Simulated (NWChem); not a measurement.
**As2 (SMILES [As]#[As]): levels of theory compared**

Wanted: a comparison of 6 runs (HF/STO-3G, HF/3-21G, PBE/cc-pVDZ, PBE0/def2-SVP, r2SCAN/def2-TZVP, MP2/def2-TZVPPD) of As2. 

The results are computed with NWChem 7.3.0.

1 further run of the same task is left out (set aside as unsound or not needed). Runs told in other sessions of the task aren't counted.

**Experimental background.**

The values describe the free arsenic dimer and come from reference works. For the ground state, X ¹Σg⁺, the compiled equilibrium bond length is 2.103 Å [1] and the compiled harmonic frequency ωe is 429.6 cm⁻¹ [1]. Both refer to the minimum of the potential curve, so a computed bond length and harmonic frequency can be set directly beside them.

The dissociation energy is given as 3.96 eV [1], 91 kcal/mol [3] and 91.6 kcal/mol [4], the last being an old compiled value. The three agree to within 1 kcal/mol, but reference works often draw on the same measurements, so this need not be independent confirmation. The energy is that of breaking the whole triple bond, and the separated atoms have to be computed in their spin-polarised quartet ground state.

The first ionisation potential is compiled as 9.69 eV [2]. It is a difference in total energy between cation and molecule, not an orbital energy.

The enthalpy of formation of the gas from the elements is listed as 53.30 kcal/mol at 0 K [5] and 53.1 kcal/mol at 298.15 K [5]. These are old values and later evaluations are lower, so neither is a sound benchmark. The comparison would also test the description of solid arsenic, the reference state, as much as that of the molecule.

Sources

[1] a printed reference work, on molecular orbitals and spectroscopic parameters of dimers
[2] a printed reference work, on ionic radii, ionisation potentials and electron affinities
[3] a printed reference work, on polar covalent bond energies of small molecules
[4] a printed reference work, on covalent bond energies and electronegativity of elements
[5] a printed reference work, on standard thermochemical data for arsenic and barium compounds

The runs below aren't set against these values.

## (1) Starting point

The species is As2 (2 atoms), meant as a singlet with charge 0. As SMILES, `[As]#[As]`. The coordinates come from a PBE0-D4/def2-TZVP relaxation.

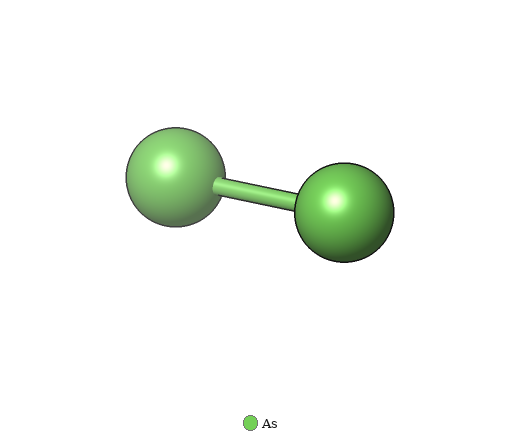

Viewed from a chosen angle; arsenic green.

## (2) Energy and forces at HF/STO-3G (run 1)

Input file as2.nw:

```
START as2
TITLE "As2 gradient"
memory 2200 mb
GEOMETRY noautosym nocenter noautoz
As       0.000000       0.000000       0.002480
As       0.000000       0.000000       2.091490
END
BASIS "ao basis" spherical bse
* library STO-3G
END
SCF
thresh 1e-08
maxiter 80
noprint "final vectors analysis"
END
TASK scf gradient
```

Started as:

```bash
nwchem as2.nw > as2.out
```

Output:

```text
[...]
  functions       =    36
[...]
  wavefunction    = RHF
[...]
         Total SCF energy =  -4418.551575405465
      One-electron energy =  -6752.878317405100
      Two-electron energy =   2058.466873372549
 Nuclear repulsion energy =    275.859868627087
        Time for solution =      0.8s
[...]
                         RHF ENERGY GRADIENTS
    atom               coordinates                        gradient
                 x          y          z           x          y          z
   1 As      0.000000   0.000000   0.004687   -0.000000  -0.000000  -0.083219
   2 As      0.000000   0.000000   3.952343    0.000000   0.000000   0.083219
[...]
```

Run time: 1.8 s. Hardware: 1 thread of Intel Xeon 6975P-C (Granite Rapids), shared host; peak memory 0.099 GiB.

## (3) Energy and gradient at HF/3-21G (run 2)

Input file calc.xyz:

```xyz
2
As2 hf
As     0.000000     0.000000     0.002480
As     0.000000     0.000000     2.091490
```

Input file calc.nw:

```
start calc
title "As2 hf"
memory stack 880 mb heap 220 mb global 1100 mb

geometry units angstroms noautosym nocenter noautoz
 load calc.xyz
end

basis spherical bse
 As library 3-21G
end

scf
 thresh 1e-08
 maxiter 80
end

task scf gradient
```

Started as:

```bash
nwchem calc.nw > calc.out
```

Output:

```text
[...]
  functions       =    44
[...]
  wavefunction    = RHF
[...]
         Total SCF energy =  -4446.844219458771
      One-electron energy =  -6759.455658112278
      Two-electron energy =   2036.751570026420
 Nuclear repulsion energy =    275.859868627087
        Time for solution =      1.4s
[...]
                         RHF ENERGY GRADIENTS
    atom               coordinates                        gradient
                 x          y          z           x          y          z
   1 As      0.000000   0.000000   0.004687   -0.000000   0.000000   0.018736
   2 As      0.000000   0.000000   3.952343    0.000000  -0.000000  -0.018736
[...]
```

Run time: 2.4 s. Hardware: 1 thread of Intel Xeon 6975P-C (Granite Rapids), shared host; peak memory 0.1 GiB.

Runs 3 to 5 aren't shown in full; the table further down has their settings and results.

## (4) Energy and forces at MP2/def2-TZVPPD (run 6)

Input file calc.xyz:

```xyz
2

As     0.000000     0.000000     0.002480
As     0.000000     0.000000     2.091490
```

Input file calc.nw:

```
start calc
memory total 2200 mb

geometry noautosym nocenter noautoz
  load format xyz calc.xyz
end

basis spherical bse
  As library def2-TZVPPD
end

scf
  nopen 0
  rhf
  thresh 1e-08
  maxiter 80
end

mp2
  freeze core 18
  tight
end

task mp2 gradient
```

Started as:

```bash
nwchem calc.nw > calc.out
```

Output:

```text
[...]
  functions       =   108
[...]
  wavefunction    = RHF
[...]
         Total SCF energy =  -4468.409080034891
      One-electron energy =  -6780.492826034564
      Two-electron energy =   2036.223877372586
 Nuclear repulsion energy =    275.859868627087
        Time for solution =     26.2s
[...]
          Total MP2 energy         -4468.922845957867
[...]
                         mp2 ENERGY GRADIENTS
    atom               coordinates                        gradient
                 x          y          z           x          y          z
   1 As      0.000000   0.000000   0.004687   -0.000000   0.000000   0.018767
   2 As      0.000000   0.000000   3.952343    0.000000  -0.000000  -0.018767
[...]
```

Wall time 73 s (1 thread of Intel Xeon 6975P-C (Granite Rapids), shared host); peak memory 0.45 GiB.

## (5) All runs side by side

```tsv
run	level	iteration cap	module	energy (Eh)	dipole moment (D)	largest force (eV/Å)	wall time
1	HF/STO-3G	80	scf	-4418.551575	0.00	4.279	1.8 s
2	HF/3-21G	80	scf	-4446.844219	0.00	0.963	2.4 s
3	PBE/cc-pVDZ	100	dft	-4471.039711	0.00	1.014	62 s
4	PBE0/def2-SVP	100	dft	-4470.665063	0.00	0.073	6.9 s
5	r2SCAN/def2-TZVP	100	dft	-4471.743208	0.00	0.187	19 s
6	MP2/def2-TZVPPD	80	mp2	-4468.922846	0.00	0.965	73 s
```

## (6) Results

| quantity | value |
| --- | --- |
| run 6: total energy | -4468.92285 Eh |
| run 6: dipole moment (of the density that the program reports) | 0.00 D |
| run 6: HOMO energy (Hartree–Fock orbitals) | -9.30 eV |
| run 6: LUMO energy (Hartree–Fock orbitals) | 0.21 eV |
| run 6: HOMO–LUMO gap (Hartree–Fock orbitals) | 9.51 eV |
| run 6: correlation energy (18 core orbitals frozen) | -513.8 mEh |
| run 6: largest force on an atom | 0.965 eV/Å |

What this shows: Over runs 2, 3, 4, 5 the HOMO–LUMO gap runs from 3.23 eV (PBE/cc-pVDZ) to 9.64 eV (HF/3-21G). The two ends differ in method and basis. Totals of different functionals can't be ranked against each other. In run 1 the basis is minimal, so the values are rough. All runs together took 2.7 min, the longest 73 s.
